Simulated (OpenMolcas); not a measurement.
# PH (SMILES [PH]): levels of theory compared

We compute a comparison of 6 runs (UHF/3-21G, UB3LYP/3-21G, UM06-2X/3-21G, USVWN5/3-21G, ROMP2/3-21G, ROCCSD(T)/3-21G) of PH. 

Program for the calculation: OpenMolcas 26.06.

**Experimental background.**

The values here are for the free PH radical in the gas phase and its deuterated form PD, all taken from reference works. For the X ³Σ⁻ ground state, an equilibrium P–H bond length of 1.422 Å is tabulated [2]. Rotational analysis of the emission bands of ³¹P²H gives r₀ = 1.429 Å in the same state and 1.461 Å in the excited A ³Π state [3], so the bond lengthens by 0.032 Å on excitation. The r₀ values are effective lengths for the lowest vibrational level and include zero-point motion, which makes them longer than the equilibrium length by roughly 0.01 Å.

The rotational constants B₀, from the electronic emission spectrum, are 8.412 cm⁻¹ (X ³Σ⁻) and 8.025 cm⁻¹ (A ³Π) for ³¹P¹H, and 4.363 and 4.175 cm⁻¹ for the same two states of ³¹P²H [3]. Deuteration nearly halves B₀ because it almost doubles the reduced mass, while the drop from X to A in both isotopologues reflects the longer bond of the excited state. These constants also refer to the lowest vibrational level, and so lie slightly below the equilibrium constants.

The harmonic frequency ωₑ of the ground state is tabulated as 2380 cm⁻¹ [2], but this is an old value, and later measurements give about 2365 cm⁻¹. The electron affinity of the neutral radical is 1.03 eV [1].

Sources

[1] a printed reference work, on molecular dipole moments, polarizabilities and electron affinities
[2] a printed reference work, on ab initio calculations of small molecule properties
[3] a printed reference work, on spectroscopic constants of diatomic molecules

This is context; the session makes no direct comparison.

## Step 1: The system as given

PH: 2 atoms, total charge 0, spin state triplet. SMILES: `[PH]`. The P1–H2 distance was set to 2.099 Å, away from the relaxed value.

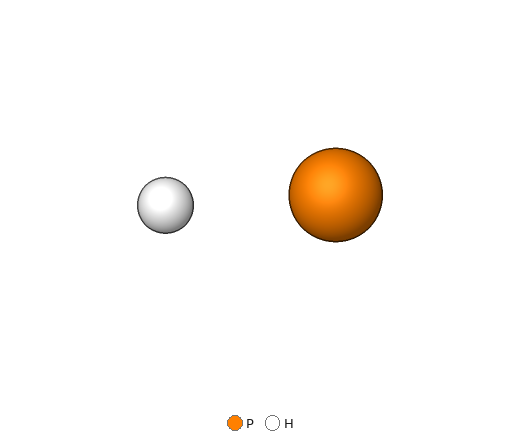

Viewed from a chosen angle; phosphorus orange, hydrogen white.

## Step 2: A single-point energy at UHF/3-21G (run 1)

input.xyz

```xyz
2

P      0.000000     0.000000    -0.699530
H      0.000000     0.000000     1.399070
```

run.input

```
* HP Hartree-Fock

&GATEWAY
  BasLib = $CurrDir
  Coord = input.xyz
  Basis = 3-21G
  Group = NoSym

&SEWARD

&SCF
  UHF
  Spin = 3
  Thresholds = 1e-10 1e-07 1e-07 1e-05
  PrOrbitals = 1 1
```

The basis set 3-21G is read from a file made from the Basis Set Exchange's data (not shown).

Started as:

```sh
export MOLCAS_MEM=1860
pymolcas run.input > run.log
```

The log of the run:

```text
--- Start Module: gateway ---
[...]
--- Stop Module: gateway /rc=_RC_ALL_IS_WELL_ ---
--- Start Module: seward ---
[...]
      Basis functions           15
--- Stop Module: seward /rc=_RC_ALL_IS_WELL_ ---
--- Start Module: scf ---
[...]
       Convergence after  56 Iterations
[...]
::    Total SCF energy                               -339.5106224065
[...]
      Total spin, S                                     1.1761429572
[...]
      Total electronic charge=   16.000000
      Total            charge=   -0.000000
[...]
      Dipole Moment (debye):
      Origin of the operator (angstrom)=    0.0000    0.0000   -0.6334
                   X=  1.0933E-15               Y= -5.4373E-16               Z=  7.3990E-02           Total=  7.3990E-02
      Quadrupole Moment (debye*angstrom):
[...]
--- Stop Module: scf /rc=_RC_ALL_IS_WELL_ ---
[...]
```

Run time: 2.5 s. Hardware: 1 thread of Arm Neoverse V1, shared host; peak memory 0.37 GiB.

## Step 3: The energy at UB3LYP/3-21G (run 2)

input.xyz is that of step 2.

run.inp

```
&GATEWAY
 BasLib
 $CurrDir
 Coord
 input.xyz
 Basis
 3-21G
 Group
 NoSym

&SEWARD
 GridInput
 Grid=UltraFine
 End of Grid

&SCF
 UHF
 Spin
 3
 KSDFT
 B3LYP
 Thresholds
 1e-10 1e-07 1e-07 1e-05
 PrOrbitals
 1 1
```

The basis set 3-21G is read from a file made from the Basis Set Exchange's data (not shown).

Started as:

```sh
export MOLCAS_MEM=1860
pymolcas run.inp > run.log
```

The log of the run:

```text
--- Start Module: gateway ---
[...]
--- Stop Module: gateway /rc=_RC_ALL_IS_WELL_ ---
--- Start Module: seward ---
[...]
      Basis functions           15
--- Stop Module: seward /rc=_RC_ALL_IS_WELL_ ---
--- Start Module: scf ---
[...]
       Convergence after  18 Iterations
[...]
::    Total KS-DFT energy                            -340.1018017207
[...]
      Total spin, S                                     1.0237736473
[...]
      Total electronic charge=   16.000000
      Total            charge=   -0.000000
[...]
      Dipole Moment (debye):
      Origin of the operator (angstrom)=    0.0000    0.0000   -0.6334
                   X=  4.5572E-16               Y= -1.1243E-15               Z= -1.8452E-01           Total=  1.8452E-01
      Quadrupole Moment (debye*angstrom):
[...]
--- Stop Module: scf /rc=_RC_ALL_IS_WELL_ ---
[...]
```

Wall time 4.8 s (1 thread of Arm Neoverse V1, shared host); peak memory 0.37 GiB.

Runs 3 to 5 aren't shown in full; the table further down has their settings and results.

## Step 4: A single-point energy at ROCCSD(T)/3-21G (run 6)

input.xyz is that of step 3.

run.input

```
>>> EXPORT MOLCAS_PRINT=2
&GATEWAY
BasLib=$CurrDir
Coord=input.xyz
Basis=3-21G
Group=NoSym
&SEWARD
&SCF
UHF
Spin=3
Thresholds=1e-10 1e-07 1e-07 1e-05
PrOrbitals=1 1
&RASSCF
FileOrb=$Project.UnaOrb
Spin=3
Nactel=2 0 0
Inactive=7
Ras2=2
OutOrbitals=Canonical
OrbListing=Nothing
&MOTRA
JobIph
Frozen=5
&CCSDT
CCT
Triples=3
Iterations=80
Accuracy=1e-08
Extrapolation=5 4
```

The basis set 3-21G is read from a file made from the Basis Set Exchange's data (not shown).

Started as:

```sh
export MOLCAS_MEM=1860
pymolcas run.input > run.log
```

The log of the run:

```text
--- Start Module: gateway ---
[...]
--- Stop Module: gateway /rc=_RC_ALL_IS_WELL_ ---
[...]
      Basis functions           15
[...]
       Convergence after  56 Iterations
[...]
::    Total SCF energy                               -339.5106224065
[...]
      Total spin, S                                     1.1761429572
[...]
      Number of active orbitals                  2
[...]
      Spin quantum number                      1.0
[...]
      Active orbitals                            2
[...]
      Number of CSFs                             1
[...]
      Number of root(s) required                 1
[...]
      Convergence after  9 iterations
[...]
      printout of CI-coefficients larger than  0.05 for root  1
      energy=    -339.485945
      conf/sym  11     Coeff  Weight
             1  uu   1.00000 1.00000
      Natural orbitals and occupation numbers for root  1
      sym 1:   1.000000   1.000000
      ************************************************************************************************************************
      *                                                    Final results                                                     *
[...]
::    RASSCF root number  1 Total energy:   -339.48594531
[...]
      Total electronic charge=   16.000000
      Total            charge=   -0.000000
[...]
      Dipole Moment (debye):
      Origin of the operator (angstrom)=    0.0000    0.0000   -0.6334
                   X=  1.1524E-15               Y= -5.1466E-16               Z= -3.8742E-01           Total=  3.8742E-01
      Quadrupole Moment (debye*angstrom):
[...]
--- Start Module: motra ---
[...]
      Convergence after                    22  Iterations
      Total energy (diff) :    -339.55386401      -0.00000000
[...]
 METHOD                       : CCSD+T(CCSD)+<T3(1)WT1>+<T3(1)UT2> = CCSD(T)
[...]
       CCSD     =      -339.5538640143878
[...]
```

Run time: 3.6 s. Hardware: 1 thread of Arm Neoverse V1, shared host; peak memory 0.37 GiB.

## Step 5: The series

```csv
run,level,integration grid,frozen core orbitals,energy (Eh),dipole moment (D),HOMO energy (eV),LUMO energy (eV),wall time
1,UHF/3-21G,–,–,-339.510622,0.07,-10.71,1.51,2.5 s
2,UB3LYP/3-21G,UltraFine,–,-340.101802,0.18,-7.13,-3.32,4.8 s
3,UM06-2X/3-21G,UltraFine,–,-340.046455,0.10,-8.42,-2.27,5.7 s
4,USVWN5/3-21G,UltraFine,–,-338.802929,0.06,-6.15,-4.27,3.3 s
5,ROMP2/3-21G,–,5,-339.530026,–,–,–,3.3 s
6,ROCCSD(T)/3-21G,–,5,-339.554747,–,–,–,3.6 s
```

## Step 6: Summary of results

```
             quantity          value
  run 6: total energy  -339.55475 Eh
run 6: (T) correction      -0.88 mEh
```

In words: Over runs 1, 2, 3, 4 the dipole moment (its size) runs from 0.06 D (USVWN5/3-21G) to 0.18 D (UB3LYP/3-21G). The two dipoles point in opposite directions. Totals of different functionals can't be ranked against each other. Spin contamination of the reference: run 1 ⟨S²⟩ = 2.56, run 3 ⟨S²⟩ = 2.13. All runs together took 23 s, the longest 5.7 s.
